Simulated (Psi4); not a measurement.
# One shape, several levels: KI (Potassium Iodide)

We compute a comparison of 4 runs (HF/3-21G, r2SCAN/def2-TZVP, REMP2/LANL2DZ, MP4(SDQ)/def2-SVP) of KI (Potassium Iodide). 

Program for the calculation: Psi4 1.11.

2 further runs of the same task are left out: 2 set aside as unsound or not needed.

**Experimental background.**

The equilibrium K–I distance is 5.7596 a₀ (about 3.0 Å) in a reference compilation [2]; as an equilibrium value, it compares directly with the minimum of a calculated potential curve. Other compiled values are a dipole moment of 10.82 D [3] and an electron affinity of 0.728 ± 0.01 eV [1].

The compiled bond energy is 326 kJ/mol [5]. Spin-orbit coupling lowers the ground level of the free iodine atom by about 0.3 eV, so a calculation that omits it overestimates the energy of dissociation into neutral atoms by about 30 kJ/mol. The enthalpy of formation of the gas from the elements at 298 K is −29.8 kcal/mol, an older compiled value [6].

For dissociation into K⁺ and I⁻, two compiled well depths disagree: 4.601 eV [4] and 0.1622 a.u., or about 4.4 eV [2]. The first is preferable, because the bond energy above, combined with the ionisation energy of potassium and the electron affinity of iodine, leads to about 4.7 eV. The second is an old value, a few percent too low.

Two further values are doubtful. The appearance potential of KI⁺ from the vapour, 8.2 ± 0.3 eV [7], lies about 1 eV above later ionisation energies. The ¹²⁷I quadrupole coupling, 60 MHz in magnitude [8], is an old, rough figure and probably too small.

Sources

[1] a printed reference work, on electron affinities of molecules and radicals
[2] a printed reference work, on semiempirical potential curves for alkali halide diatomics
[3] a printed reference work, on molecular shape, bond polarity and dipole moments
[4] a printed reference work, on ionic bond model for alkali halide molecules
[5] a printed reference work, on melting points, boiling points and bond dissociation energies
[6] a printed reference work, on thermodynamic tables of gaseous halides and elements
[7] a printed reference work, on appearance potentials of alkali halide vapours
[8] a printed reference work, on nuclear quadrupole coupling in diatomic halides

The runs below aren't set against these values.

### 1 The system as given

KI: 2 atoms, total charge 0, spin state singlet. As SMILES, `[K][I]`. The bond length is the measured one.

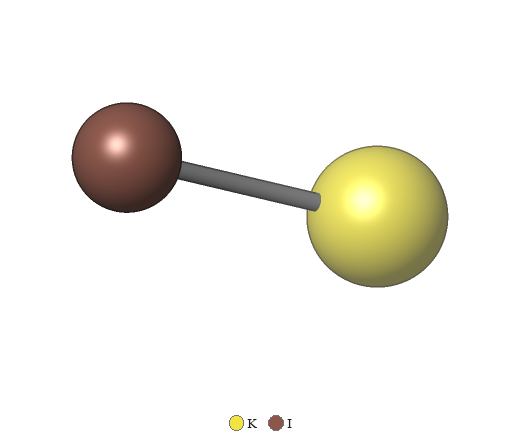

The structure, seen from a chosen angle (potassium yellow, iodine brown).

### 2 The energy at HF/3-21G (run 1)

calc.dat reads:

```
memory 1.6 GB

molecule geom {
  0 1
  K
  I 1 3.047844
  symmetry c1
}

set basis 3-21G
set reference rhf
set puream true
set e_convergence 1e-09
set d_convergence 1e-08
set scf_type pk

e, wfn = energy("scf", return_wfn=True)
oeprop(wfn, "DIPOLE", "WIBERG_LOWDIN_INDICES", "LOWDIN_CHARGES", title="SCF")
```

Launch:

```bash
$ psi4 -i calc.dat -o calc.out -n 1
```

calc.out:

```text
[...]
  Running in c1 symmetry.
[...]
  Nuclear repulsion =  174.838820866386214
[...]
  Multiplicity = 1
[...]
  Nalpha       = 36
  Nbeta        = 36
[...]
    Number of basis functions: 48
[...]
   @RHF iter   1: -7483.46079006734999   -1.47145e+00   6.46138e-03 DIIS/ADIIS
[...]
   @RHF iter   9: -7483.54372806864103   -2.72848e-12   1.86416e-09 DIIS
[...]
  @RHF Final Energy: -7483.54372806864103
   => Energetics <=
    Nuclear Repulsion Energy =            174.8388208663862144
    One-Electron Energy =              -10652.9930931031631189
    Two-Electron Energy =                2994.6105441681374941
    Total Energy =                      -7483.5437280686401209
[...]
 Multipole Moments:
 ------------------------------------------------------------------------------------
     Multipole            Electronic (a.u.)      Nuclear  (a.u.)        Total (a.u.)
 ------------------------------------------------------------------------------------
 L = 1.  Multiply by 2.5417464519 to convert [e a0] to [Debye]
 Dipole X            :          0.0000000            0.0000000            0.0000000
 Dipole Y            :         -0.0000000            0.0000000           -0.0000000
 Dipole Z            :          6.9669292          -12.0182385           -5.0513093
 Magnitude           :                                                    5.0513093
[...]
```

Wall time 1.9 s (1 thread of AMD EPYC 7B13 (Zen 3), shared host); peak memory 0.2 GiB.

### 3 Energy and forces at r2SCAN/def2-TZVP (core potential) (run 2)

ik.in reads:

```
memory 1600 mb

molecule system {
  K      0.000000     0.000000     0.000000
  I      0.000000     0.000000     3.047844
  units angstrom
  symmetry c1
  no_reorient
  no_com
}

set globals {
  basis                def2-TZVP
  reference            rks
  puream               true
  e_convergence        1e-09
  d_convergence        1e-08
  scf_type             pk
  dft_radial_points    99
  dft_spherical_points 590
}

e_tot = gradient("r2scan")
print_variables()
```

Launch:

```bash
$ psi4 -i ik.in -o ik.out -n 1
```

ik.out:

```text
[...]
  Running in c1 symmetry.
[...]
  Nuclear repulsion =   82.471141918106710
[...]
  Multiplicity = 1
[...]
  Nalpha       = 22
  Nbeta        = 22
[...]
    Number of basis functions: 83
[...]
   @RKS iter   1:  -897.43019790777839   -2.19801e+00   1.10429e-02 ADIIS/DIIS
[...]
   @RKS iter  12:  -897.79571224695815    7.95808e-13   3.99072e-09 DIIS
[...]
  @RKS Final Energy:  -897.79571224695815
   => Energetics <=
    Nuclear Repulsion Energy =             82.4711419181067100
    One-Electron Energy =               -1509.3159669388273869
    Two-Electron Energy =                 584.9065773238746715
    DFT Exchange-Correlation Energy =     -55.8574645501121196
    Empirical Dispersion Energy =           0.0000000000000000
    VV10 Nonlocal Energy =                  0.0000000000000000
    Total Energy =                       -897.7957122469581464
[...]
 Multipole Moments:
 ------------------------------------------------------------------------------------
     Multipole            Electronic (a.u.)      Nuclear  (a.u.)        Total (a.u.)
 ------------------------------------------------------------------------------------
 L = 1.  Multiply by 2.5417464519 to convert [e a0] to [Debye]
 Dipole X            :         -0.0000000            0.0000000           -0.0000000
 Dipole Y            :          0.0000002            0.0000000            0.0000002
 Dipole Z            :       -148.3533078          143.9897608           -4.3635470
 Magnitude           :                                                    4.3635470
[...]
  -Total Gradient:
     Atom            X                  Y                   Z
    ------   -----------------  -----------------  -----------------
       1       -0.000000000040     0.000000000730     0.002856343827
       2        0.000000000037    -0.000000000660    -0.002638321381
[...]
```

Wall time 16 s (1 thread of AMD EPYC 7B13 (Zen 3), shared host); peak memory 0.78 GiB.

Run 3 isn't shown in full; the table further down has it.

### 4 Energy and gradient at MP4(SDQ)/def2-SVP (core potential) (run 4)

ik.py reads:

```python
import psi4

psi4.set_memory('1600 MB')
psi4.set_num_threads(1)
psi4.set_output_file('ik.out', False)

m = psi4.geometry("""
0 1
K
I 1 3.047844
symmetry c1
""")

psi4.set_options({
    'scf_type': 'pk',
    'e_convergence': 1e-11,
    'r_convergence': 0.0001,
})

e, wfn = psi4.gradient("mp4(sdq)/def2-SVP", molecule=m, return_wfn=True)
print('gradient / Eh bohr^-1')
print(e.np.round(6))
print(f'energy = {wfn.energy():.10f} Eh')
for k, v in sorted(psi4.core.scalar_variables().items()):
    print(f'{k:45s} {v:18.10f}')
```

Launch:

```bash
$ python ik.py
```

ik.out:

```text
[...]
    !!!  WARNING: ECP capability is in beta. Please check occupations closely.  !!!
[...]
  Running in c1 symmetry.
[...]
  Nuclear repulsion =   82.471141918106710
[...]
  Multiplicity = 1
[...]
  Nalpha       = 22
  Nbeta        = 22
[...]
    Number of basis functions: 50
[...]
   @RHF iter   1:  -895.65850520300000   -3.69368e+00   9.74497e-03 DIIS/ADIIS
[...]
      * MP2 total energy:                   -896.003946987307
[...]
      * MP3 total energy:                   -896.013635144058
[...]
      * MP2 total energy:                   -896.003951920205
[...]
      * MP3 total energy:                   -896.013640485404
[...]
   @RHF iter  12:  -895.82300542137557    3.41061e-13   7.87884e-11 DIIS
[...]
  @RHF Final Energy:  -895.82300542137557
   => Energetics <=
    Nuclear Repulsion Energy =             82.4842567404210740
    One-Electron Energy =               -1508.9883359490509065
    Two-Electron Energy =                 530.6810737872541495
    Total Energy =                       -895.8230054213755693
[...]
 Multipole Moments:
 ------------------------------------------------------------------------------------
     Multipole            Electronic (a.u.)      Nuclear  (a.u.)        Total (a.u.)
 ------------------------------------------------------------------------------------
 L = 1.  Multiply by 2.5417464519 to convert [e a0] to [Debye]
 Dipole X            :         -0.0000000            0.0000000           -0.0000000
 Dipole Y            :          0.0000000            0.0000000            0.0000000
 Dipole Z            :         45.3160888          -49.8935186           -4.5774299
 Magnitude           :                                                    4.5774299
[...]
      * MP2 total energy:                   -896.003942016353
[...]
      * MP3 total energy:                   -896.013629764256
[...]
```

It took 12 s on 1 thread of AMD EPYC 7B13 (Zen 3), shared host; peak memory 0.26 GiB.

### 5 Overview of the runs

```
run                                                                                                  level      task  core potential   energy (Eh)  HOMO energy (eV)  LUMO energy (eV)  HOMO–LUMO gap (eV)  wall time
  1                                                                                               HF/3-21G    energy            none  -7483.543728             -7.42             -0.57                6.85      1.9 s
  2                                                                      r2SCAN/def2-TZVP (core potential)  gradient            def2   -897.795712             -4.67             -1.27                3.40       16 s
  3  REMP2/LANL2DZ (density fitting, core potential, density fitting for correlation, Cartesian functions)    energy         LANL2DZ    -39.114741             -7.47             -0.48                6.99      5.4 s
  4                                                                     MP4(SDQ)/def2-SVP (core potential)  gradient            def2   -896.014259                 –                 –                   –       12 s
```

### 6 Summary of results

```
                       quantity          value
            run 4: total energy  -896.01426 Eh
      run 4: correlation energy     -191.2 mEh
run 4: largest force on an atom     0.302 eV/Å
```

What this shows: Some runs of one species differ in core potentials or relativity; totals across that change don't compare. In run 1 relativity is left out where basis or elements ask for it. All runs together took 36 s, the longest 16 s.
